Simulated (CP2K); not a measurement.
# revPBE-D3(BJ)/TZV2P-MOLOPT-PBE-GTH (core potential) run of GeF2 (SMILES [F][Ge][F])

What is the vertical singlet–triplet gap of GeF2 at revPBE-D3(BJ)/TZV2P-MOLOPT-PBE-GTH (core potential)? 

Program for the calculation: CP2K 2026.2.

1 further run of the same task is left out (set aside as unsound or not needed).

**Experimental background.**

Gas-phase and matrix data for the germanium difluoride molecule, GeF₂

All values here are compiled in reference works and describe the single GeF₂ molecule, not the solid difluoride. The structure is the best established part. Microwave spectroscopy of the gas gives an equilibrium Ge–F bond length of 1.7321 Å [3] and an equilibrium F–Ge–F angle of 97.17° [3] or 97.15° [4]. Being equilibrium parameters, they can be set directly beside a computed energy minimum. The electric dipole moment of the gas-phase molecule is 2.61 D [2].

The electronic origin T₀₀ of the lowest-lying ³B₁ state, measured from the ¹A₁ ground state by electronic spectroscopy of the gas, is 30582.7 cm⁻¹ [5]. It connects the vibrational ground levels of the two states and is neither a vertical excitation energy nor a difference between potential minima.

For the molecule held in a matrix, two sets of stretching wavenumbers are compiled. One places the symmetric stretch ν₁ at 692 cm⁻¹ and the antisymmetric stretch ν₃ at 663 cm⁻¹ [6]; the other has 685 and 655 cm⁻¹ [7]. The sets differ by 7 to 8 cm⁻¹, but in both the symmetric stretch is the higher of the two. The bend ν₂ is given as 263 cm⁻¹ [7], a value that may come from gas-phase work rather than from a matrix. Anharmonicity lowers the observed stretching fundamentals by roughly 1% relative to computed harmonic wavenumbers.

The enthalpy of formation of the gas from the elements at 298 K is −574 ± 20 kJ/mol [1]. An uncertainty of that size, about 0.2 eV per molecule, allows only a coarse check on computed energies.

Sources

[1] a printed reference work, on enthalpies of formation of free radicals
[2] a printed reference work, on electric dipole moments of small molecules
[3] a printed reference work, on gas-phase molecular structures, bond lengths and angles
[4] a printed reference work, on gas-phase structures of small inorganic molecules
[5] a printed reference work, on spectroscopy of triatomic heavy carbene analogs
[6] a printed reference work, on vibrational frequencies of triatomic metal halide molecules
[7] a printed reference work, on vibrational frequencies of triatomic metal halides

The runs below aren't set against these values.

## (1) The structure to begin with

GeF2 has 3 atoms, charge 0, and is taken as a singlet. As SMILES, `[F][Ge][F]`. The shape is that of a PBE0-D4/def2-TZVP optimisation.

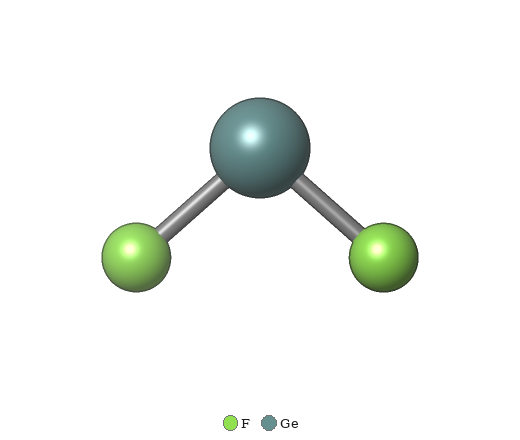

Viewed from a chosen angle; fluorine green, germanium teal.

## (2) A single-point energy at revPBE-D3(BJ)/TZV2P-MOLOPT-PBE-GTH (core potential)

The input, job.inp:

```
&GLOBAL
  PROJECT_NAME job
  RUN_TYPE ENERGY
  PRINT_LEVEL MEDIUM
&END GLOBAL
&FORCE_EVAL
  METHOD QS
  &DFT
    BASIS_SET_FILE_NAME BASIS_MOLOPT_UZH
    POTENTIAL_FILE_NAME POTENTIAL_UZH
    &QS
      METHOD GPW
      EPS_DEFAULT 1.0E-10
    &END QS
    &MGRID
      CUTOFF 400
      REL_CUTOFF 50
      NGRIDS 4
    &END MGRID
    &POISSON
      PERIODIC NONE
      POISSON_SOLVER MULTIPOLE
    &END POISSON
    &SCF
      SCF_GUESS ATOMIC
      EPS_SCF 1.0E-06
      MAX_SCF 150
      ADDED_MOS 3
      &DIAGONALIZATION
        ALGORITHM STANDARD
      &END DIAGONALIZATION
      &MIXING
        METHOD DIRECT_P_MIXING
        ALPHA 0.4
      &END MIXING
    &END SCF
    &XC
      &XC_FUNCTIONAL
        &PBE
          PARAMETRIZATION REVPBE
        &END PBE
      &END XC_FUNCTIONAL
      &VDW_POTENTIAL
        POTENTIAL_TYPE PAIR_POTENTIAL
        &PAIR_POTENTIAL
          TYPE DFTD3(BJ)
          PARAMETER_FILE_NAME dftd3.dat
          REFERENCE_FUNCTIONAL revPBE
          R_CUTOFF 15
        &END PAIR_POTENTIAL
      &END VDW_POTENTIAL
    &END XC
    &PRINT
      &MOMENTS
        PERIODIC F
        REFERENCE COM
        MAX_MOMENT 1
      &END MOMENTS
      &MO ON
        ENERGIES T
        OCCUPATION_NUMBERS T
        NDIGITS 6
        &EACH
          QS_SCF 0
        &END EACH
        ADD_LAST NUMERIC
      &END MO
      &HIRSHFELD OFF
      &END HIRSHFELD
    &END PRINT
  &END DFT
  &SUBSYS
    &CELL
      ABC 8.3 9.4 7.8
      PERIODIC NONE
    &END CELL
    &COORD
      F     -0.675900    -1.101800    -0.497500
      Ge     0.637500    -0.295200     0.320200
      F      0.027600     1.332100     0.164100
    &END COORD
    &TOPOLOGY
      &CENTER_COORDINATES
      &END CENTER_COORDINATES
    &END TOPOLOGY
    &KIND F
      BASIS_SET TZV2P-MOLOPT-PBE-GTH-q7
      POTENTIAL GTH-PBE-q7
    &END KIND
    &KIND Ge
      BASIS_SET TZV2P-MOLOPT-PBE-GTH-q4
      POTENTIAL GTH-PBE-q4
    &END KIND
  &END SUBSYS
&END FORCE_EVAL
```

The run is started by

```bash
$ OMP_NUM_THREADS=1 cp2k.psmp job.inp > job.out
```

Standard output:

```text
CP2K| version string:                                       CP2K version 2026.2
[...]
 GLOBAL| Method name                                                        CP2K
[...]
 GLOBAL| Run type                                                         ENERGY
[...]
 DFT| Spin restricted Kohn-Sham (RKS) calculation                            RKS
 DFT| Multiplicity                                                             1
[...]
 DFT| Charge                                                                   0
[...]
 FUNCTIONAL| PBE:
[...]
 QS| Method:                                                                 GPW
[...]
 QS| Density cutoff [a.u.]:                                                200.0
[...]
 QS| Relative density cutoff [a.u.]:                                        25.0
[...]
                             - Atoms:                                          3
[...]
                             - Spherical basis functions:                     87
[...]
 Number of electrons:                                                         18
[...]
     1 P_Mix/Diag. 0.40E+00    0.7     0.35124953       -52.3266416464 -5.23E+01
[...]
    13 DIIS/Diag.  0.25E-05    0.7     0.00000054       -52.5101736814 -1.96E-11
  *** SCF run converged in    13 steps ***
[...]
  Overlap energy of the core charge distribution:               0.00000024314026
  Self energy of the core charge distribution:               -137.05806778235080
  Core Hamiltonian energy:                                     38.17426694597594
  Hartree energy:                                              56.88570418250792
  Exchange-correlation energy:                                -10.50945659892506
  Dispersion energy:                                           -0.00262067176709
  Total energy:                                               -52.51017368141882
[...]
                     Mulliken Population Analysis
 #  Atom  Element  Kind  Atomic population                           Net charge
       1     F        1          7.472952                             -0.472952
       2     Ge       2          3.053769                              0.946231
       3     F        1          7.473278                             -0.473278
 # Total charge                             18.000000                 -0.000000
[...]
  Dipole moment [Debye]
    X=  0.2048536E+01 Y= -0.8916032E+00 Z=  0.1037127E+01  Total=      2.4631460
 ENERGY| Total FORCE_EVAL ( QS ) energy [hartree]            -52.510173681418820
[...]
```

Run time: 11 s. Hardware: 1 thread of Arm Neoverse V1, shared host; peak memory 0.55 GiB.

## (3) The triplet, same level

The input, run.inp:

```
&GLOBAL
 PROJECT_NAME run
 RUN_TYPE ENERGY
 PRINT_LEVEL MEDIUM
&END

&FORCE_EVAL
 METHOD QUICKSTEP
 &DFT
  BASIS_SET_FILE_NAME BASIS_MOLOPT_UZH
  POTENTIAL_FILE_NAME POTENTIAL_UZH
  CHARGE 0
  MULTIPLICITY 3
  UKS T
  &QS
   METHOD GPW
   EPS_DEFAULT 1.0E-10
  &END
  &MGRID
   CUTOFF 400
   REL_CUTOFF 50
   NGRIDS 4
  &END
  &POISSON
   PERIODIC NONE
   POISSON_SOLVER MULTIPOLE
  &END
  &SCF
   SCF_GUESS ATOMIC
   EPS_SCF 1.0E-06
   MAX_SCF 100
   ADDED_MOS 5
   &DIAGONALIZATION
    ALGORITHM STANDARD
   &END
   &MIXING
    METHOD DIRECT_P_MIXING
    ALPHA 0.4
   &END
  &END
  &XC
   &XC_FUNCTIONAL
    &PBE
     PARAMETRIZATION REVPBE
    &END
   &END
   &VDW_POTENTIAL
    POTENTIAL_TYPE PAIR_POTENTIAL
    &PAIR_POTENTIAL
     TYPE DFTD3(BJ)
     PARAMETER_FILE_NAME dftd3.dat
     REFERENCE_FUNCTIONAL revPBE
     R_CUTOFF 15
    &END
   &END
  &END
  &PRINT
   &MOMENTS
    PERIODIC F
    REFERENCE COM
    MAX_MOMENT 1
   &END
   &MO ON
    ENERGIES T
    OCCUPATION_NUMBERS T
    NDIGITS 6
    &EACH
     QS_SCF 0
    &END
    ADD_LAST NUMERIC
   &END
   &HIRSHFELD OFF
   &END
  &END
 &END
 &SUBSYS
  &CELL
   ABC [angstrom] 8.3 9.4 7.8
   PERIODIC NONE
  &END
  &COORD
   UNIT bohr
   F     -1.2772659    -2.0821002    -0.9401387
   Ge     1.2047004    -0.5578472     0.6050903
   F      0.0521564     2.5173042     0.3101041
  &END
  &TOPOLOGY
   &CENTER_COORDINATES
   &END
  &END
  &KIND F
   BASIS_SET TZV2P-MOLOPT-PBE-GTH-q7
   POTENTIAL GTH-PBE-q7
  &END
  &KIND Ge
   BASIS_SET TZV2P-MOLOPT-PBE-GTH-q4
   POTENTIAL GTH-PBE-q4
  &END
 &END
&END
```

The run is started by

```bash
$ OMP_NUM_THREADS=1 cp2k.psmp run.inp > run.out
```

Standard output:

```text
CP2K| version string:                                       CP2K version 2026.2
[...]
 GLOBAL| Method name                                                        CP2K
[...]
 GLOBAL| Run type                                                         ENERGY
[...]
 DFT| Spin unrestricted (spin-polarized) Kohn-Sham calculation               UKS
 DFT| Multiplicity                                                             3
[...]
 DFT| Charge                                                                   0
[...]
 FUNCTIONAL| PBE:
[...]
 QS| Method:                                                                 GPW
[...]
 QS| Density cutoff [a.u.]:                                                200.0
[...]
 QS| Relative density cutoff [a.u.]:                                        25.0
[...]
                             - Atoms:                                          3
[...]
                             - Spherical basis functions:                     87
[...]
 Number of electrons:                                                         10
[...]
     1 P_Mix/Diag. 0.40E+00    1.1     0.64954790       -52.3468216244 -5.23E+01
[...]
    16 DIIS/Diag.  0.10E-05    1.2     0.00000040       -52.3756149646 -2.77E-11
  *** SCF run converged in    16 steps ***
[...]
  Overlap energy of the core charge distribution:               0.00000024314028
  Self energy of the core charge distribution:               -137.05806778235080
  Core Hamiltonian energy:                                     38.16359415354090
  Hartree energy:                                              57.02143242594708
  Exchange-correlation energy:                                -10.49995333314889
  Dispersion energy:                                           -0.00262067177326
  Total energy:                                               -52.37561496464470
[...]
  Ideal and single determinant S**2 :                    2.000000       2.002700
[...]
                     Mulliken Population Analysis
 #  Atom  Element  Kind  Atomic population (alpha,beta) Net charge  Spin moment
       1     F        1         3.803927     3.612934    -0.416861     0.190993
       2     Ge       2         2.391881     0.773375     0.834744     1.618506
       3     F        1         3.804191     3.613691    -0.417882     0.190500
 # Total charge and spin       10.000000     8.000000    -0.000000     2.000000
[...]
  Dipole moment [Debye]
    X=  0.1930487E+01 Y= -0.8441175E+00 Z=  0.9770251E+00  Total=      2.3224752
 ENERGY| Total FORCE_EVAL ( QS ) energy [hartree]            -52.375614964644697
[...]
```

Wall time 21 s (1 thread of Arm Neoverse V1, shared host); peak memory 0.68 GiB.

## (4) What came out

At revPBE-D3(BJ)/TZV2P-MOLOPT-PBE-GTH (core potential):

| quantity | value |
| --- | --- |
| singlet: total energy | -52.51017 Eh |
| singlet: dipole moment | 2.46 D |
| singlet: HOMO energy | -7.74 eV |
| singlet: LUMO energy | -3.29 eV |
| singlet: HOMO–LUMO gap | 4.45 eV |
| singlet: dispersion energy | -6.88 kJ/mol |
| triplet: total energy | -52.37561 Eh |
| triplet: dipole moment | 2.32 D |
| triplet: HOMO energy (highest over α and β) | -4.27 eV |
| triplet: dispersion energy | -6.88 kJ/mol |
| triplet: ⟨S²⟩ | 2.003 |
| vertical energy of the triplet above the singlet | 3.662 eV |

At this shape the triplet lies 3.66 eV (84 kcal/mol) above the singlet.
